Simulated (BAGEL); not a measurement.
# B3LYP/6-31G(d) (density fitting with cc-pvqz-jkfit, spherical functions) run of AlCl3 (aluminium trichloride (monomer))

Aim: the energy change on altering one bond length of AlCl3 (aluminium trichloride (monomer)) at B3LYP/6-31G* (density fitting with cc-pvqz-jkfit, spherical functions), from 2 runs. 

Program for the calculation: BAGEL 1.2.2.

2 further runs of the same task are left out: 2 set aside as unsound or not needed.

**What is known from experiment.**

The AlCl₃ monomer is a planar molecule of D₃h symmetry, in which three equivalent polar Al–Cl bonds surround an aluminium atom that is short of an electron pair and therefore readily forms the chlorine-bridged dimer Al₂Cl₆.

For the length of these bonds, one reference work gives 2.063 Å from gas electron diffraction [5] and another gives 206.8 pm (2.068 Å) [4], a difference of 0.005 Å. The electron-diffraction distance is averaged over thermal vibration and so exceeds the equilibrium distance of a static calculation, by roughly 0.01 Å.

The valence orbitals appear in the gas-phase photoelectron spectrum, for which a reference work lists six bands. The first four, at 12.01, 12.47, 12.73 and 13.33 eV, are assigned to chlorine π orbitals, and the last two, at 14.04 and 15.97 eV, to σ-bonding orbitals [3]. This count matches the symmetry: in D₃h the six chlorine π orbitals form four levels, two of them doubly degenerate, and the three σ-bonding orbitals form two levels, one of them doubly degenerate. The π bands span 1.32 eV, and the two σ bands lie 1.93 eV apart.

The enthalpy of formation of the gaseous monomer from the elements is given in compilations as −584.50 kJ/mol [1] and −583.2 kJ/mol [2], which differ by 1.3 kJ/mol. Both refer to one mole of AlCl₃ units as separate molecules, so the energy released on dimerisation is not included.

Sources

[1] a printed reference work, on thermochemical data of aluminium and boron compounds
[2] a printed reference work, on standard thermodynamic data of inorganic compounds
[3] a printed reference work, on photoelectron spectra of gaseous metal halides and oxides
[4] a printed reference work, on bond lengths and angles of period 3 molecules
[5] a printed reference work, on gas-phase structures of small inorganic molecules

This is context; the session makes no direct comparison.

## Step 1: The molecule

The species is AlCl3 (4 atoms), meant as a singlet with charge 0. As SMILES, `Cl[Al](Cl)Cl`. The coordinates come from a PBE0-D4/def2-TZVP relaxation.

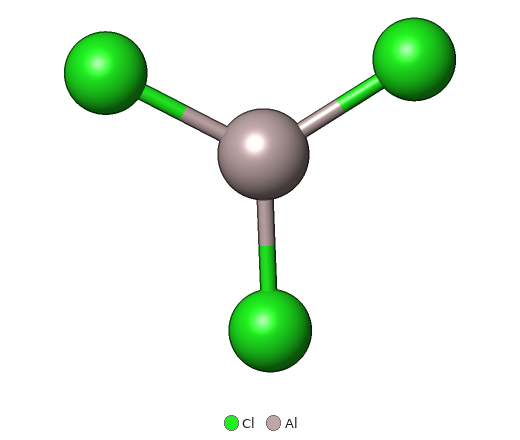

The structure, seen from a chosen angle (chlorine green, aluminium light grey).

## Step 2: A single-point energy at B3LYP/6-31G(d) (density fitting with cc-pvqz-jkfit, spherical functions)

File job.json:

```json
{ "bagel" : [

{
  "title" : "molecule",
  "basis" : "6-31gs.json",
  "df_basis" : "cc-pvqz-jkfit",
  "angstrom" : "true",
  "geometry" : [
    { "atom" : "Cl", "xyz" : [      -1.135050,      -0.108440,       1.726210 ] },
    { "atom" : "Al", "xyz" : [       0.000010,       0.000000,      -0.000020 ] },
    { "atom" : "Cl", "xyz" : [       1.741960,      -1.104030,      -0.163630 ] },
    { "atom" : "Cl", "xyz" : [      -0.606920,       1.212480,      -1.562570 ] }
  ]
},

{ "title" : "ks", "xc_func" : "b3lyp" },

{ "title" : "print", "file" : "orbitals.molden", "orbitals" : "true" }

]}
```

The basis set 6-31G* is read from a file made from the Basis Set Exchange's data (not shown).

On the command line:

```console
$ BAGEL_NUM_THREADS=1 BAGEL job.json > job.out
```

What it wrote:

```text
* using 1 threads per process

  ===============================================================
  ===============================================================

  *** Geometry ***

  { "atom" : "Cl", "xyz" : [     -2.144934,     -0.204922,      3.262064 ] },
  { "atom" : "Al", "xyz" : [      0.000019,      0.000000,     -0.000038 ] },
  { "atom" : "Cl", "xyz" : [      3.291827,     -2.086314,     -0.309216 ] },
  { "atom" : "Cl", "xyz" : [     -1.146913,      2.291255,     -2.952829 ] },

  Number of auxiliary basis functions:      592

  Since a DF basis is specified, we compute 2- and 3-index integrals:
    o Being stored without compression. Storage requirement is 0.025 GB

  Number of basis functions:       72
  Number of electrons      :       64

    * METHOD: MOLECULE                             0.42

  *** Kohn-Sham DFT ***

    * Removing 6588 points whose weight is below 1.00e-10
    * Grid points: 53036

  === Nuclear Repulsion ===
   297.6239892621

       - DIIS with orbital gradients will be used.

  === KS iteration (b3lyp / 6-31gs.json) ===
      0      -1608.66424151          0.12786805           0.57
      1      -1616.25158600          0.07980022           0.29
      2      -1620.67778837          0.05607103           0.25
      3      -1623.19889402          0.00351490           0.26
      4      -1623.22029350          0.00112005           0.28
      5      -1623.22145016          0.00062699           0.29
      6      -1623.22169612          0.00002124           0.24
      7      -1623.22169657          0.00000386           0.24
      8      -1623.22169657          0.00000072           0.25
      9      -1623.22169657          0.00000013           0.24
     10      -1623.22169657          0.00000007           0.25
     11      -1623.22169657          0.00000001           0.25
    * SCF iteration converged.

    * Permanent dipole moment:
           (   -0.000010,     0.000003,     0.000031) a.u.

    * METHOD: KS                                   3.76

    * METHOD: PRINT                                0.03

  ===============================================================
```

It took 4.8 s on 1 thread of AMD EPYC 7R43 (Zen 3), shared host; peak memory 0.25 GiB.

## Step 3: The distorted shape, same level

File calc.json:

```json
{ "bagel" : [

{
  "title" : "molecule",
  "basis" : "6-31gs.json",
  "df_basis" : "cc-pvqz-jkfit",
  "angstrom" : "true",
  "geometry" : [
    { "atom" : "Cl", "xyz" : [      -1.305289,      -0.124704,       1.985115 ] },
    { "atom" : "Al", "xyz" : [       0.000010,       0.000000,      -0.000020 ] },
    { "atom" : "Cl", "xyz" : [       1.741960,      -1.104030,      -0.163630 ] },
    { "atom" : "Cl", "xyz" : [      -0.606920,       1.212480,      -1.562570 ] }
  ]
},

{
  "title" : "ks",
  "xc_func" : "b3lyp"
},

{
  "title" : "print",
  "file" : "orbitals.molden",
  "orbitals" : "true"
}

]}
```

The basis set 6-31G* is read from a file made from the Basis Set Exchange's data (not shown).

On the command line:

```console
$ BAGEL_NUM_THREADS=1 BAGEL calc.json > calc.out
```

What it wrote:

```text
* using 1 threads per process

  ===============================================================
  ===============================================================

  *** Geometry ***

  { "atom" : "Cl", "xyz" : [     -2.466639,     -0.235656,      3.751324 ] },
  { "atom" : "Al", "xyz" : [      0.000019,      0.000000,     -0.000038 ] },
  { "atom" : "Cl", "xyz" : [      3.291827,     -2.086314,     -0.309216 ] },
  { "atom" : "Cl", "xyz" : [     -1.146913,      2.291255,     -2.952829 ] },

  Number of auxiliary basis functions:      592

  Since a DF basis is specified, we compute 2- and 3-index integrals:
    o Being stored without compression. Storage requirement is 0.025 GB

  Number of basis functions:       72
  Number of electrons      :       64

    * METHOD: MOLECULE                             0.37

  *** Kohn-Sham DFT ***

    * Removing 6327 points whose weight is below 1.00e-10
    * Grid points: 53297

  === Nuclear Repulsion ===
   284.2324219286

       - DIIS with orbital gradients will be used.

  === KS iteration (b3lyp / 6-31gs.json) ===
      0      -1609.23427328          0.12186855           0.35
      1      -1616.67633549          0.07540253           0.33
      2      -1620.60592490          0.04765102           0.27
      3      -1623.18566463          0.00468981           0.27
      4      -1623.18868092          0.00512932           0.25
      5      -1623.20382099          0.00035008           0.28
      6      -1623.20397556          0.00011285           0.26
      7      -1623.20398563          0.00005197           0.25
      8      -1623.20398828          0.00000344           0.25
      9      -1623.20398828          0.00000101           0.26
     10      -1623.20398828          0.00000017           0.26
     11      -1623.20398828          0.00000003           0.32
     12      -1623.20398828          0.00000002           0.26
     13      -1623.20398828          0.00000000           0.26
    * SCF iteration converged.

    * Permanent dipole moment:
           (   -0.311688,    -0.029768,     0.474028) a.u.

    * METHOD: KS                                   4.19

    * METHOD: PRINT                                0.02

  ===============================================================
```

It took 5.1 s on 1 thread of AMD EPYC 7R43 (Zen 3), shared host; peak memory 0.25 GiB.

## Step 4: Summary of results

Level: B3LYP/6-31G* (density fitting with cc-pvqz-jkfit, spherical functions).

| quantity | value |
| --- | --- |
| first shape: total energy | -1623.22170 Eh |
| first shape: dipole moment | 0.00 D |
| first shape: HOMO energy | -9.06 eV |
| first shape: LUMO energy | -1.64 eV |
| first shape: HOMO–LUMO gap | 7.42 eV |
| distorted shape: total energy | -1623.20399 Eh |
| distorted shape: dipole moment | 1.44 D |
| distorted shape: HOMO energy | -8.71 eV |
| distorted shape: LUMO energy | -2.54 eV |
| distorted shape: HOMO–LUMO gap | 6.17 eV |
| energy change with the Cl1–Al2 bond stretched from 2.069 to 2.379 Å | 0.482 eV |

With the Cl1–Al2 bond stretched from 2.069 to 2.379 Å the energy rises by 0.48 eV (11.1 kcal/mol). The first shape isn't relaxed at this level, so the change isn't measured from a minimum.
